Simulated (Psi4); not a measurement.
# MgF2 (SMILES [F][Mg][F]): wB97M-V/cc-pVTZ

Aim: the vertical ionisation energy of MgF2 at wB97M-V/cc-pVTZ, from 2 runs. Input form: a Python script.

The calculation is run with Psi4 1.11.

1 further run of the same task is left out (set aside as unsound or not needed).

**What is known from experiment.**

All the values below are compiled ones from reference works, and they serve as general checks rather than fine tests.

The standard enthalpy of formation of the gas from the elements is given as −723.5 kJ/mol [1]. An older compiled value, −182.9 kcal/mol at 298.15 K [2], is about 40 kJ/mol more negative. The first is the better reference, since it lies close to the modern value of about −174 kcal/mol and the second does not.

The mean Mg–F bond energy is listed as 131.3 kcal/mol [5]. This is half the energy of separating the molecule into atoms, not the energy needed to remove the first fluorine. It is also an old figure, some 8 kcal/mol above what modern thermochemistry gives.

The Mg–F bond length is 177 pm in the isolated molecule [6], an older value from electron diffraction at high temperature. It is suited only to a check to within a few picometres, and thermal motion makes it longer than the calculated equilibrium distance.

Two sets of vibrational frequencies refer to molecules held in a matrix. One, listed for a linear molecule, has the symmetric stretch at 550, the bend at 249 and the antisymmetric stretch at 842 cm⁻¹ [3]. The other, listed for a bent molecule, has 477, 240 and 840 cm⁻¹ [4]. The bent geometry, the 477 cm⁻¹ assignment and the assignment of the bend have all been disputed, so the antisymmetric stretch is the most useful of the three for comparison. Anharmonicity and the interaction with the matrix both tend to place its observed band below the harmonic frequency calculated for the free molecule.

Sources

[1] a printed reference work, on thermodynamic data and electrode potentials of magnesium compounds
[2] a printed reference work, on thermodynamic tables of gaseous halides and elements
[3] a printed reference work, on vibrational frequencies of triatomic metal halide molecules
[4] a printed reference work, on vibrational frequencies of triatomic metal halides
[5] a printed reference work, on polar covalence and bond energies of gaseous halides
[6] a printed reference work, on bonding and geometry of period 3 fluorides

The runs below aren't set against these values.

## 1. The structure to begin with

The species is MgF2 (3 atoms), meant as a singlet with charge 0. As SMILES, `[F][Mg][F]`. The shape is that of a PBE0-D4/def2-TZVP optimisation.

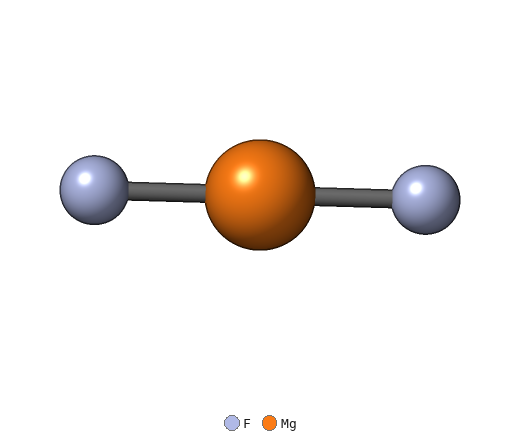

The structure, seen from a chosen angle (fluorine light blue, magnesium orange).

## 2. A single-point energy at wB97M-V/cc-pVTZ

calc.py

```python
import psi4

psi4.set_memory(1600000000)
psi4.set_num_threads(1)
psi4.set_output_file('run.log', False)

geom = psi4.geometry("""
0 1
F     -1.414800     0.734800    -0.700800
Mg    -0.003600    -0.021600    -0.004400
F      1.407500    -0.778000     0.691900
symmetry c1
""")

psi4.set_options({
    'puream': True,
    'e_convergence': 1e-09,
    'd_convergence': 1e-08,
    'scf_type': 'pk',
    'dft_radial_points': 99,
    'dft_spherical_points': 590,
})

e_tot, wfn = psi4.energy("wb97m-v/cc-pVTZ", molecule=geom, return_wfn=True)
print(f'total energy {e_tot:.8f} hartree = {e_tot * 27.211386:.5f} eV')
for k, v in sorted(psi4.core.scalar_variables().items()):
    print(f'{k:45s} {v:18.10f}')
```

Launch:

```sh
python calc.py
```

run.log, shortened:

```text
[...]
  Running in c1 symmetry.
[...]
  Nuclear repulsion =   77.741575511207913
[...]
  Multiplicity = 1
[...]
  Nalpha       = 15
  Nbeta        = 15
[...]
    Number of basis functions: 94
[...]
   @RKS iter   1:  -399.70944152139788   -9.08992e-01   8.48656e-03 DIIS/ADIIS
[...]
   @RKS iter  10:  -399.92160937770143   -6.78710e-11   9.24062e-09 DIIS
[...]
    Orbital Energies [Eh]
    ---------------------
    Doubly Occupied:
       1A    -47.101653     2A    -24.816074     3A    -24.816062
       4A     -3.281810     5A     -1.994518     6A     -1.994518
       7A     -1.987436     8A     -1.217982     9A     -1.212093
      10A     -0.502951    11A     -0.480123    12A     -0.468933
      13A     -0.468933    14A     -0.465283    15A     -0.465283
[...]
  @RKS Final Energy:  -399.92160937770143
   => Energetics <=
    Nuclear Repulsion Energy =             77.7415755112079125
    One-Electron Energy =                -715.1855876233260005
    Two-Electron Energy =                 265.4697817534864726
    DFT Exchange-Correlation Energy =     -28.0764320563436343
    Empirical Dispersion Energy =           0.0000000000000000
    VV10 Nonlocal Energy =                  0.1290530372738343
    Total Energy =                       -399.9216093777014294
[...]
 Multipole Moments:
 ------------------------------------------------------------------------------------
     Multipole            Electronic (a.u.)      Nuclear  (a.u.)        Total (a.u.)
 ------------------------------------------------------------------------------------
 L = 1.  Multiply by 2.5417464519 to convert [e a0] to [Debye]
 Dipole X            :          0.0000444            0.0000175            0.0000619
 Dipole Y            :          0.0000532            0.0000209            0.0000741
 Dipole Z            :          0.0001205            0.0000446            0.0001651
 Magnitude           :                                                    0.0001912
[...]
```

On the terminal:

```text
total energy -399.92160938 hartree = -10882.42128 eV
CURRENT ENERGY                                   -399.9216093777
CURRENT REFERENCE ENERGY                         -399.9216093777
DD SOLVATION ENERGY                                 0.0000000000
DFT FUNCTIONAL TOTAL ENERGY                      -399.9216093777
DFT TOTAL ENERGY                                 -399.9216093777
DFT VV10 ENERGY                                     0.1290530373
DFT XC ENERGY                                     -28.0764320563
GRID ELECTRONS ALPHA                               14.9999998272
GRID ELECTRONS BETA                                14.9999998272
GRID ELECTRONS TOTAL                               29.9999996543
NUCLEAR REPULSION ENERGY                           77.7415755112
ONE-ELECTRON ENERGY                              -715.1855876233
PCM POLARIZATION ENERGY                             0.0000000000
PE ENERGY                                           0.0000000000
SCF ITERATION ENERGY                             -399.9216093777
SCF ITERATIONS                                     10.0000000000
SCF TOTAL ENERGY                                 -399.9216093777
TWO-ELECTRON ENERGY                               265.4697817535
XC GRID RADIAL POINTS                              99.0000000000
XC GRID SPHERICAL POINTS                          590.0000000000
XC GRID TOTAL POINTS                           169280.0000000000
```

It took 24 s on 1 thread of Intel Xeon 6975P-C (Granite Rapids), shared host; peak memory 1.3 GiB.

## 3. The doublet cation at the same level

f2mg.xyz

```xyz
3
F2Mg
F     -1.414800     0.734800    -0.700800
Mg    -0.003600    -0.021600    -0.004400
F      1.407500    -0.778000     0.691900
```

job.py

```python
import psi4

psi4.set_memory('1600 MB')
psi4.set_num_threads(1)
psi4.set_output_file('run.log', False)

with open('f2mg.xyz') as f:
    atoms = ''.join(f.readlines()[2:])
geom = psi4.geometry('1 2\n' + atoms + 'symmetry c1')

psi4.set_options({
    'reference': 'uks',
    'puream': True,
    'e_convergence': 1e-09,
    'd_convergence': 1e-08,
    'scf_type': 'pk',
    'dft_radial_points': 99,
    'dft_spherical_points': 590,
    'maxiter': 100,
})

e, wfn = psi4.energy('wb97m-v/cc-pVTZ', molecule=geom, return_wfn=True)
print(f'total energy {e:.8f} hartree = {e * 27.211386:.5f} eV')
```

Launch:

```sh
python job.py
```

run.log, shortened:

```text
[...]
  Running in c1 symmetry.
[...]
  Nuclear repulsion =   77.741575511207913
[...]
  Multiplicity = 2
[...]
  Nalpha       = 15
  Nbeta        = 14
[...]
    Number of basis functions: 94
[...]
   @UKS iter   1:  -399.38536342233346   -5.84914e-01   3.87878e-03 DIIS/ADIIS
[...]
   @UKS iter  12:  -399.43153313237588   -1.60469e-10   8.04756e-09 DIIS
[...]
   @S^2 Observed:                7.604315007E-01
[...]
    Orbital Energies [Eh]
    ---------------------
    Alpha Occupied:
       1A    -47.401861     2A    -25.192419     3A    -25.192300
       4A     -3.579139     5A     -2.290472     6A     -2.290076
       7A     -2.288032     8A     -1.578976     9A     -1.573183
      10A     -0.845375    11A     -0.844255    12A     -0.841720
      13A     -0.824001    14A     -0.808333    15A     -0.806804
    Alpha Virtual:
      16A     -0.241478    17A     -0.163375    18A     -0.157863
      19A     -0.092809    20A     -0.045609    21A     -0.030252
      22A     -0.027231    23A      0.034024    24A      0.034112
      25A      0.077514    26A      0.118303    27A      0.127438
[...]
  @UKS Final Energy:  -399.43153313237588
   => Energetics <=
    Nuclear Repulsion Energy =             77.7415755112079125
    One-Electron Energy =                -705.3579803174986864
    Two-Electron Energy =                 255.9247036733723064
    DFT Exchange-Correlation Energy =     -27.8657983069830131
    Empirical Dispersion Energy =           0.0000000000000000
    VV10 Nonlocal Energy =                  0.1259663075256381
    Total Energy =                       -399.4315331323759324
[...]
 Multipole Moments:
 ------------------------------------------------------------------------------------
     Multipole            Electronic (a.u.)      Nuclear  (a.u.)        Total (a.u.)
 ------------------------------------------------------------------------------------
 L = 1.  Multiply by 2.5417464519 to convert [e a0] to [Debye]
 Dipole X            :          0.0000363            0.0000175            0.0000537
 Dipole Y            :          0.0000437            0.0000209            0.0000646
 Dipole Z            :         -0.0007623            0.0000446           -0.0007177
 Magnitude           :                                                    0.0007226
[...]
```

On the terminal:

```text
total energy -399.43153313 hartree = -10869.08563 eV
```

Wall time 30 s (1 thread of Intel Xeon 6975P-C (Granite Rapids), shared host); peak memory 1.3 GiB.

## 4. Results

At wB97M-V/cc-pVTZ:

| quantity | value |
| --- | --- |
| singlet MgF2: total energy | -399.92161 Eh |
| singlet MgF2: dipole moment | 0.00 D |
| singlet MgF2: HOMO energy | -12.66 eV |
| singlet MgF2: LUMO energy | -0.42 eV |
| singlet MgF2: HOMO–LUMO gap | 12.24 eV |
| doublet cation: total energy | -399.43153 Eh |
| doublet cation: HOMO energy (highest over α and β) | -18.30 eV |
| doublet cation: LUMO energy (lowest over α and β) | -14.06 eV |
| doublet cation: ⟨S²⟩ | 0.760 |
| vertical ionisation energy (to the doublet cation) | 13.336 eV |

**Reading.** The vertical ionisation energy comes to 13.34 eV (1287 kJ/mol). −ε(HOMO) before ionisation, 12.66 eV, is 0.67 eV below this ionisation energy.
